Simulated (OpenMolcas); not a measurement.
**doublet [Si2]+: levels of theory compared**

Wanted: a comparison of 6 runs (U-r2SCAN/STO-3G, UB3LYP/STO-3G, UM06-2X/STO-3G, UPBE/STO-3G, UPBE0/STO-3G, ROMP2/STO-3G) of doublet [Si2]+. 

Program for the calculation: OpenMolcas 26.06.

3 further runs of the same task are left out: 3 set aside as unsound or not needed.

**Experimental background.**

Disilicon, Si₂: bond, vibration and ionisation of the free molecule

Si₂ has a triplet ground state, X ³Σg⁻, in which a filled σ orbital and two unpaired electrons in the bonding π orbitals together make up roughly a double bond. Reference works put its equilibrium length at 2.24 Å [2], 2.245 Å [3] and 2.25 Å [4], which agree within rounding. The harmonic frequency ωe of the same state is compiled as 510.9 cm⁻¹ [2] and 511.0 cm⁻¹ [4], from spectroscopic data.

The strength of the bond is less settled: the compiled dissociation energies are 314 kJ/mol [5] and 78.1 kcal/mol [6], the second being higher by about 13 kJ/mol. It also lies above the usual value of about 310 kJ/mol, to which the first is close. A dissociation energy taken at zero kelvin, from the lowest vibrational level to ground-state atoms, is smaller than the well depth from a calculation without spin-orbit coupling by about 7 kJ/mol, of which zero-point motion makes up about 3 and the spin-orbit lowering of the two atoms about 4.

Removing one electron from the dimer takes 7.92 eV, a compiled first ionisation potential [1].

Two excited states are represented by compiled frequencies from electronic absorption of matrix-isolated molecules. The D ³Πu state has ωe = 530 cm⁻¹, for silicon vapour trapped in neon or argon [7], slightly above the ground-state frequency. The H ³Σu⁻ state has only 260 cm⁻¹, at 14 K in a matrix where silane had been photolysed [7], which points to a much softer bond.

Sources

[1] a printed reference work, on ionic radii, ionisation potentials and electron affinities
[2] a printed reference work, on molecular orbitals and spectroscopic parameters of dimers
[3] a printed reference work, on spectroscopic constants of diatomic molecules
[4] a printed reference work, on spectroscopic constants of diatomic molecules
[5] a printed reference work, on melting points, boiling points and bond dissociation energies
[6] a printed reference work, on polar covalent bond energies of small molecules
[7] a printed reference work, on spectra of matrix-isolated diatomic molecules

This is context; the session makes no direct comparison.

### 1 The structure to begin with

The species is [Si2]+ (2 atoms), meant as a doublet with charge +1. As SMILES of the parent species, `[Si]=[Si]`. The coordinates come from a GFN2-xTB relaxation. That shape belongs to the parent species and isn't relaxed for this state.

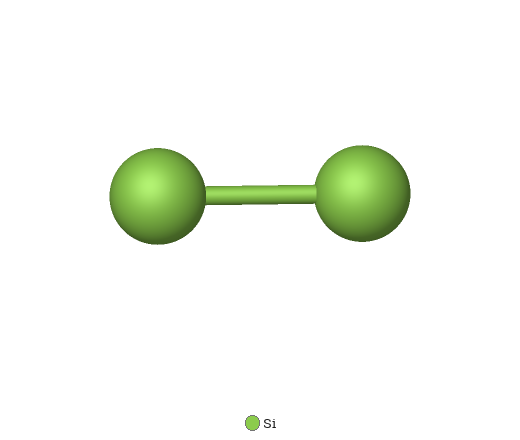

The structure, seen from a chosen angle (silicon green).

### 2 A single-point energy at U-r2SCAN/STO-3G (run 1)

input.xyz reads:

```xyz
2

Si     0.000000     0.000000     0.000000
Si     0.000000     0.000000     2.174210
```

run.inp reads:

```
* Si2 Kohn-Sham DFT
&GATEWAY
BasLib
$CurrDir
Coord
input.xyz
Basis
STO-3G
Group
NoSym
&SEWARD
GridInput
Grid=UltraFine
End of Grid
&SCF
UHF
Charge
1
Spin
2
KSDFT
2
1.0 MGGA_X_R2SCAN
1.0 MGGA_C_R2SCAN
Thresholds
1e-10 1e-07 1e-07 1e-05
PrOrbitals
1 1
```

The basis set STO-3G is read from a file made from the Basis Set Exchange's data (not shown).

Command:

```console
export MOLCAS_MEM=1860
pymolcas run.inp > run.log
```

Output:

```text
--- Start Module: gateway ---
[...]
--- Stop Module: gateway /rc=_RC_ALL_IS_WELL_ ---
--- Start Module: seward ---
[...]
      Basis functions           18
--- Stop Module: seward /rc=_RC_ALL_IS_WELL_ ---
--- Start Module: scf ---
[...]
       Convergence after  54 Iterations
[...]
::    Total KS-DFT energy                            -571.8398518718
[...]
      Total spin, S                                     0.9156993178
[...]
      Total electronic charge=   27.000000
      Total            charge=    1.000000
[...]
      Dipole Moment (debye):
      Origin of the operator (angstrom)=    0.0000    0.0000    1.0871
                   X=  9.1897E-09               Y= -2.1877E-08               Z=  4.2727E-09           Total=  2.4111E-08
      Center of Charge (angstrom)
[...]
--- Stop Module: scf /rc=_RC_ALL_IS_WELL_ ---
[...]
```

Run time: 12 s. Hardware: 1 thread of Arm Neoverse V2, shared host; peak memory 0.37 GiB.

### 3 A single-point energy at UB3LYP/STO-3G (run 2)

input.xyz is that of step 2.

run.input reads:

```
* Si2 Kohn-Sham DFT
>>> EXPORT MOLCAS_PRINT=2
&GATEWAY
BasLib = $CurrDir
Coord = input.xyz
Basis = STO-3G
Group = NoSym
&SEWARD
GridInput
Grid=UltraFine
End of Grid
&SCF
UHF
Charge = 1
Spin = 2
KSDFT = B3LYP
Thresholds = 1e-10 1e-07 1e-07 1e-05
PrOrbitals = 1 1
```

The basis set STO-3G is read from a file made from the Basis Set Exchange's data (not shown).

Command:

```console
export MOLCAS_MEM=1860
pymolcas run.input > run.log
```

Output:

```text
--- Start Module: gateway ---
[...]
--- Stop Module: gateway /rc=_RC_ALL_IS_WELL_ ---
--- Start Module: seward ---
[...]
      Basis functions           18
--- Stop Module: seward /rc=_RC_ALL_IS_WELL_ ---
--- Start Module: scf ---
[...]
       Convergence after  24 Iterations
[...]
::    Total KS-DFT energy                            -571.8771432145
[...]
      Total spin, S                                     0.5001136815
[...]
      Total electronic charge=   27.000000
      Total            charge=    1.000000
[...]
      Dipole Moment (debye):
      Origin of the operator (angstrom)=    0.0000    0.0000    1.0871
                   X= -1.1452E-15               Y=  5.8337E-16               Z= -1.5474E-07           Total=  1.5474E-07
      Center of Charge (angstrom)
[...]
--- Stop Module: scf /rc=_RC_ALL_IS_WELL_ ---
[...]
```

Wall time 5.4 s (1 thread of Arm Neoverse V2, shared host); peak memory 0.37 GiB.

Run 3 isn't shown in full; the table further down has it.

### 4 A single-point energy at UPBE/STO-3G (run 4)

input.xyz is that of step 3.

run.input reads:

```
&GATEWAY
BasLib=$CurrDir
Coord=input.xyz
Basis=STO-3G
Group=NoSym
&SEWARD
GridInput
Grid=UltraFine
End of Grid
&SCF
UHF
Charge=1
Spin=2
KSDFT=PBE
Thresholds=1e-10 1e-07 1e-07 1e-05
PrOrbitals=1 1
```

The basis set STO-3G is read from a file made from the Basis Set Exchange's data (not shown).

Command:

```console
export MOLCAS_MEM=1860
pymolcas run.input > run.log
```

Output:

```text
--- Start Module: gateway ---
[...]
--- Stop Module: gateway /rc=_RC_ALL_IS_WELL_ ---
--- Start Module: seward ---
[...]
      Basis functions           18
--- Stop Module: seward /rc=_RC_ALL_IS_WELL_ ---
--- Start Module: scf ---
[...]
       Convergence after  23 Iterations
[...]
::    Total KS-DFT energy                            -571.5719576587
[...]
      Total spin, S                                     0.9150199535
[...]
      Total electronic charge=   27.000000
      Total            charge=    1.000000
[...]
      Dipole Moment (debye):
      Origin of the operator (angstrom)=    0.0000    0.0000    1.0871
                   X= -1.5128E-15               Y=  6.1441E-16               Z=  1.0148E-08           Total=  1.0148E-08
      Center of Charge (angstrom)
[...]
--- Stop Module: scf /rc=_RC_ALL_IS_WELL_ ---
[...]
```

Run time: 4.5 s. Hardware: 1 thread of Arm Neoverse V2, shared host; peak memory 0.37 GiB.

Run 5 isn't shown in full; the table further down has it.

### 5 A single-point energy at ROMP2/STO-3G (run 6)

input.xyz is that of step 4.

run.inp reads:

```
* Si2 ROMP2

&GATEWAY
  BasLib
  $CurrDir
  Coord
  input.xyz
  Basis
  STO-3G
  Group
  NoSym

&SEWARD

&SCF
  UHF
  Charge
  1
  Spin
  2
  Thresholds
  1e-10 1e-07 1e-07 1e-05
  PrOrbitals
  1 1

&RASSCF
  FileOrb
  $Project.UnaOrb
  Spin
  2
  Nactel
  1 0 0
  Inactive
  13
  Ras2
  1
  OutOrbitals
  Canonical
  OrbListing
  Nothing

&CASPT2
  IPEA
  0.0
  Frozen
  10
```

The basis set STO-3G is read from a file made from the Basis Set Exchange's data (not shown).

Command:

```console
export MOLCAS_MEM=1860
pymolcas run.inp > run.log
```

Output:

```text
--- Start Module: gateway ---
[...]
--- Stop Module: gateway /rc=_RC_ALL_IS_WELL_ ---
[...]
      Basis functions           18
[...]
       Convergence after  18 Iterations
[...]
::    Total SCF energy                               -570.8808873785
[...]
      Total spin, S                                     0.5002933291
[...]
--- Start Module: rasscf ---
[...]
      Number of active orbitals                  1
[...]
      Spin quantum number                      0.5
[...]
      Active orbitals                            1
[...]
      Number of CSFs                             1
[...]
      Number of root(s) required                 1
[...]
      Convergence after  4 iterations
[...]
      printout of CI-coefficients larger than  0.05 for root  1
      energy=    -570.880733
      conf/sym  1     Coeff  Weight
             1  u   1.00000 1.00000
      Natural orbitals and occupation numbers for root  1
      sym 1:   1.000000
      ************************************************************************************************************************
      *                                                    Final results                                                     *
[...]
::    RASSCF root number  1 Total energy:   -570.88073323
[...]
      Total electronic charge=   27.000000
      Total            charge=    1.000000
[...]
      Dipole Moment (debye):
      Origin of the operator (angstrom)=    0.0000    0.0000    1.0871
                   X= -8.9245E-14               Y= -2.4030E-13               Z=  8.6416E-13           Total=  9.0138E-13
      Center of Charge (angstrom)
[...]
--- Stop Module: rasscf /rc=_RC_ALL_IS_WELL_ ---
--- Start Module: caspt2 ---
[...]
 ###    WARNING: User changed nr of frozen orbitals.                         ###
 ###############################################################################
[...]
      E2 (Variational):          -0.0508627599
      Total energy:            -570.9315959917
[...]
      Reference weight:           0.95812
[...]
::    CASPT2 Root  1     Total energy:   -570.93159599
[...]
--- Stop Module: caspt2 /rc=_RC_ALL_IS_WELL_ ---
[...]
```

Wall time 2.4 s (1 thread of Arm Neoverse V2, shared host); peak memory 0.37 GiB.

### 6 All runs side by side

| run | level | integration grid | frozen core orbitals | energy (Eh) | HOMO energy (eV) | LUMO energy (eV) | ⟨S²⟩ | wall time |
| --- | --- | --- | --- | --- | --- | --- | --- | --- |
| 1 | U-r2SCAN/STO-3G | UltraFine | – | -571.839852 | -9.14 | -8.07 | 1.754 | 12 s |
| 2 | UB3LYP/STO-3G | UltraFine | – | -571.877143 | -9.21 | -8.20 | 0.750 | 5.4 s |
| 3 | UM06-2X/STO-3G | UltraFine | – | -571.903655 | -10.21 | -6.86 | 0.750 | 7.2 s |
| 4 | UPBE/STO-3G | UltraFine | – | -571.571958 | -9.03 | -8.39 | 1.752 | 4.5 s |
| 5 | UPBE0/STO-3G | UltraFine | – | -571.637286 | -9.40 | -8.03 | 0.750 | 4.2 s |
| 6 | ROMP2/STO-3G | – | 10 | -570.931596 | – | – | – | 2.4 s |

### 7 Outcome

| quantity | value |
| --- | --- |
| run 6: total energy | -570.93160 Eh |

In words: Totals of different functionals can't be ranked against each other. In runs 1, 2, 3, 4, 5, 6 the basis is minimal, so the values are rough. Spin contamination of the reference: run 1 ⟨S²⟩ = 1.75, run 4 ⟨S²⟩ = 1.75. Where it is this large, the reference is a mixture of spin states, and values that rest on it are in doubt. All runs together took 35 s, the longest 12 s.
